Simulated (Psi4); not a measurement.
**KF (SMILES [F][K]) at TPSS/def2-TZVPP**

What is the vertical ionisation energy of KF at TPSS/def2-TZVPP? The job is set up through a QCSchema input.

The calculation is run with Psi4 1.11.

**Experimental background.**

Gaseous potassium fluoride: measured values for comparison with calculation

These values describe the free diatomic molecule KF, not the rock-salt solid, and all come from reference works.

The equilibrium bond length is 217.2 pm [3]. As an Re value, it can be set directly against the minimum of a computed potential curve.

The electric dipole moment is given as 28.68 × 10⁻³⁰ C m [3] and as 8.60 D [4]. The two are the same to the precision quoted, and they test how well a calculation describes charge transfer and polarisation of the ions.

The stretching frequency is 426.0 cm⁻¹ [3]. The source calls it a fundamental, but it is probably the harmonic constant ωe, which is the value to set against a harmonic calculation. The fundamental of this molecule lies lower than ωe by roughly 5 cm⁻¹.

For dissociation into neutral gaseous atoms, the bond energy at 298 K is 118.1 kcal/mol [1], a figure also given simply as the K–F bond energy [2]. A De of 490 kJ/mol, again to neutral atoms, lies about 4 kJ/mol lower after conversion [3]. A computed energy for separation into K⁺ and F⁻ is a different quantity.

The enthalpy of formation of the gas from the elements at 298.15 K is −77.2 kcal/mol [5]. This is an old compiled value, better suited to a consistency check than to a fine test of a thermochemical method.

Sources

[1] a printed reference work, on bond dissociation energies of gaseous molecules
[2] a printed reference work, on lone pairs, electronegativity and diatomic bond energies
[3] a printed reference work, on ionic bonding in gas-phase alkali halide molecules
[4] a printed reference work, on bond lengths and dipole moments of small molecules
[5] a printed reference work, on thermodynamic tables of gaseous halides and elements

This is context; the session makes no direct comparison.

### Step 1. Starting point

KF has 2 atoms, charge 0, and is taken as a singlet. As SMILES, `[F][K]`. Geometry: relaxed at PBE0-D4/def2-TZVP.

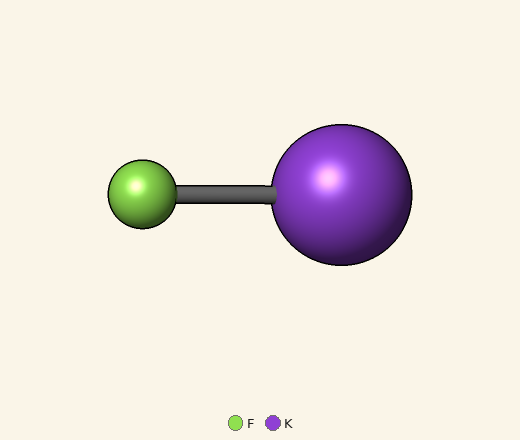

The structure, seen from a chosen angle (fluorine green, potassium purple).

### Step 2. The energy at TPSS/def2-TZVPP

Input file job.json:

```json
{
 "schema_name": "qcschema_input",
 "schema_version": 1,
 "molecule": {
  "schema_name": "qcschema_molecule",
  "schema_version": 2,
  "symbols": ["F", "K"],
  "geometry": [1.78786989, -0.68483675, 0.88892717, -1.73212297, 0.57107523, -0.88117929],
  "molecular_charge": 0,
  "molecular_multiplicity": 1,
  "fix_symmetry": "c1"
 },
 "driver": "energy",
 "model": {
  "method": "tpss",
  "basis": "def2-TZVPP"
 },
 "keywords": {
  "reference": "rks",
  "puream": true,
  "e_convergence": 1e-09,
  "d_convergence": 1e-08,
  "scf_type": "pk",
  "dft_radial_points": 99,
  "dft_spherical_points": 590,
  "scf_properties": ["LOWDIN_CHARGES", "MULLIKEN_CHARGES", "DIPOLE"]
 }
}
```

Command:

```bash
$ psi4 --qcschema job.json -n 1 --memory 1600MB
```

stdout, shortened:

```text
[...]
  Running in c1 symmetry.
[...]
  Nuclear repulsion =   41.351007891155682
[...]
  Multiplicity = 1
[...]
  Nalpha       = 14
  Nbeta        = 14
[...]
    Number of basis functions: 64
[...]
   @RKS iter   1:  -699.68828943263316   -2.70856e-01   1.15100e-02 DIIS/ADIIS
[...]
   @RKS iter  10:  -699.88092349154522   -8.43556e-11   8.17610e-09 DIIS
[...]
    Orbital Energies [Eh]
    ---------------------
    Doubly Occupied:
       1A   -129.164725     2A    -24.190285     3A    -12.930384
       4A    -10.289199     5A    -10.289199     6A    -10.288259
       7A     -1.280208     8A     -0.868021     9A     -0.674956
      10A     -0.674956    11A     -0.659376    12A     -0.169036
      13A     -0.168997    14A     -0.168997
[...]
  @RKS Final Energy:  -699.88092349154522
   => Energetics <=
    Nuclear Repulsion Energy =             41.3510078911556818
    One-Electron Energy =               -1048.8424122538945085
    Two-Electron Energy =                 351.6716498766274981
    DFT Exchange-Correlation Energy =     -44.0611690054338254
    Empirical Dispersion Energy =           0.0000000000000000
    VV10 Nonlocal Energy =                  0.0000000000000000
    Total Energy =                       -699.8809234915452180
[...]
 Multipole Moments:
 ------------------------------------------------------------------------------------
     Multipole            Electronic (a.u.)      Nuclear  (a.u.)        Total (a.u.)
 ------------------------------------------------------------------------------------
 L = 1.  Multiply by 2.5417464519 to convert [e a0] to [Debye]
 Dipole X            :          0.0000000           -0.0000000            0.0000000
 Dipole Y            :         -0.0000000            0.0000000           -0.0000000
 Dipole Z            :         -2.5320797           -0.7345935           -3.2666732
 Magnitude           :                                                    3.2666732
[...]
  Mulliken Charges: (a.u.)
   Center  Symbol    Alpha    Beta     Spin     Total
       1     F     4.85783  4.85783  0.00000 -0.71565
       2     K     9.14217  9.14217  0.00000  0.71565
   Total alpha = 14.00000, Total beta = 14.00000, Total charge =  0.00000
  Lowdin Charges: (a.u.)
   Center  Symbol    Alpha    Beta     Spin     Total
       1     F     4.79410  4.79410  0.00000 -0.58821
       2     K     9.20590  9.20590  0.00000  0.58821
  Total alpha = 14.00000, Total beta = 14.00000, Total charge = -0.00000
[...]
```

The result, in JSON:

```text
{
 "driver": "energy",
 "model": {
  "method": "tpss",
  "basis": "def2-TZVPP"
 },
 "success": true,
 "return_result": -699.8809234915452,
 "properties": {
  "calcinfo_nbasis": 64,
  "calcinfo_nmo": 64,
  "calcinfo_nalpha": 14,
  "calcinfo_nbeta": 14,
  "calcinfo_natom": 2,
  "nuclear_repulsion_energy": 41.35100789115568,
  "return_energy": -699.8809234915452,
  "scf_one_electron_energy": -1048.8424122538945,
  "scf_two_electron_energy": 351.6716498766275,
  "scf_xc_energy": -44.061169005433825,
  "scf_dipole_moment": [2.223026336152581e-09, -1.9445595217012534e-09, -3.2666732089597854],
  "scf_total_energy": -699.8809234915452,
  "scf_iterations": 10
 }
}
```

It took 5.1 s on 1 thread of Intel Xeon 6975P-C (Granite Rapids), shared host; peak memory 0.68 GiB.

### Step 3. The doublet cation: energy and gradient at UTPSS/def2-TZVPP

Input file job.json:

```json
{
  "schema_name": "qcschema_input",
  "schema_version": 1,
  "molecule": {
    "schema_name": "qcschema_molecule",
    "schema_version": 2,
    "symbols": ["F", "K"],
    "geometry": [1.78786989, -0.68483675, 0.88892717, -1.73212297, 0.57107523, -0.88117929],
    "molecular_charge": 1,
    "molecular_multiplicity": 2,
    "fix_symmetry": "c1"
  },
  "driver": "gradient",
  "model": {
    "method": "tpss",
    "basis": "def2-TZVPP"
  },
  "keywords": {
    "reference": "uks",
    "puream": true,
    "e_convergence": 1e-09,
    "d_convergence": 1e-08,
    "scf_type": "pk",
    "dft_radial_points": 99,
    "dft_spherical_points": 590,
    "maxiter": 100
  }
}
```

Command:

```bash
$ psi4 --qcschema job.json -n 1 --memory 1600MB
```

stdout, shortened:

```text
[...]
  Running in c1 symmetry.
[...]
  Nuclear repulsion =   41.351007891155682
[...]
  Multiplicity = 2
[...]
  Nalpha       = 14
  Nbeta        = 13
[...]
    Number of basis functions: 64
[...]
   @UKS iter   1:  -699.51513930565625   -9.77059e-02   2.80607e-03 DIIS/ADIIS
[...]
   @UKS iter  12:  -699.52455748621549   -1.53477e-11   9.98393e-09 DIIS
[...]
   @S^2 Observed:                7.515564236E-01
[...]
  @UKS Final Energy:  -699.52455748621549
   => Energetics <=
    Nuclear Repulsion Energy =             41.3510078911556818
    One-Electron Energy =               -1039.4888644258444401
    Two-Electron Energy =                 342.3499184070409456
    DFT Exchange-Correlation Energy =     -43.7366193585675873
    Empirical Dispersion Energy =           0.0000000000000000
    VV10 Nonlocal Energy =                  0.0000000000000000
    Total Energy =                       -699.5245574862154854
[...]
 Multipole Moments:
 ------------------------------------------------------------------------------------
     Multipole            Electronic (a.u.)      Nuclear  (a.u.)        Total (a.u.)
 ------------------------------------------------------------------------------------
 L = 1.  Multiply by 2.5417464519 to convert [e a0] to [Debye]
 Dipole X            :          0.0000006           -0.0000000            0.0000006
 Dipole Y            :         -0.0000005            0.0000000           -0.0000005
 Dipole Z            :         -0.5185239           -0.7345935           -1.2531174
 Magnitude           :                                                    1.2531174
[...]
  -Total Gradient:
     Atom            X                  Y                   Z
    ------   -----------------  -----------------  -----------------
       1       -0.000000003647     0.000000003386    -0.029777735867
       2        0.000000003412    -0.000000003167     0.029732983685
[...]
```

The result, in JSON:

```text
{
 "driver": "gradient",
 "model": {
  "method": "tpss",
  "basis": "def2-TZVPP"
 },
 "success": true,
 "return_result": [-3.6473741279073017e-09, 3.3855065998227778e-09, -0.029777735866728963, 3.4124875829294614e-09, -3.166705425761223e-09, 0.02973298368460666],
 "properties": {
  "calcinfo_nbasis": 64,
  "calcinfo_nmo": 64,
  "calcinfo_nalpha": 14,
  "calcinfo_nbeta": 13,
  "calcinfo_natom": 2,
  "nuclear_repulsion_energy": 41.35100789115568,
  "return_energy": -699.5245574862155,
  "return_gradient": [-3.6473741279073017e-09, 3.3855065998227778e-09, -0.029777735866728963, 3.4124875829294614e-09, -3.166705425761223e-09, 0.02973298368460666],
  "scf_one_electron_energy": -1039.4888644258444,
  "scf_two_electron_energy": 342.34991840704095,
  "scf_xc_energy": -43.73661935856759,
  "scf_dipole_moment": [5.896950611395665e-07, -5.4803386865382e-07, -1.2531174039030044],
  "scf_total_energy": -699.5245574862155,
  "scf_total_gradient": [-3.6473741279073017e-09, 3.3855065998227778e-09, -0.029777735866728963, 3.4124875829294614e-09, -3.166705425761223e-09, 0.02973298368460666],
  "scf_iterations": 12
 }
}
```

It took 9 s on 1 thread of Intel Xeon 6975P-C (Granite Rapids), shared host; peak memory 0.69 GiB.

### Step 4. What came out

Level: TPSS/def2-TZVPP.

| quantity | value |
| --- | --- |
| singlet KF: total energy | -699.88092 Eh |
| singlet KF: dipole moment | 8.30 D |
| singlet KF: HOMO energy | -4.60 eV |
| singlet KF: LUMO energy | -1.45 eV |
| singlet KF: HOMO–LUMO gap | 3.15 eV |
| doublet cation: total energy | -699.52456 Eh |
| doublet cation: HOMO energy (highest over α and β) | -16.68 eV |
| doublet cation: LUMO energy (lowest over α and β) | -15.02 eV |
| doublet cation: ⟨S²⟩ | 0.752 |
| doublet cation: largest force on an atom | 1.531 eV/Å |
| vertical ionisation energy (to the doublet cation) | 9.697 eV |

Removing an electron at fixed nuclei costs 9.70 eV (224 kcal/mol). The negative HOMO energy of the first species, 4.60 eV, lies 5.10 eV below that difference.
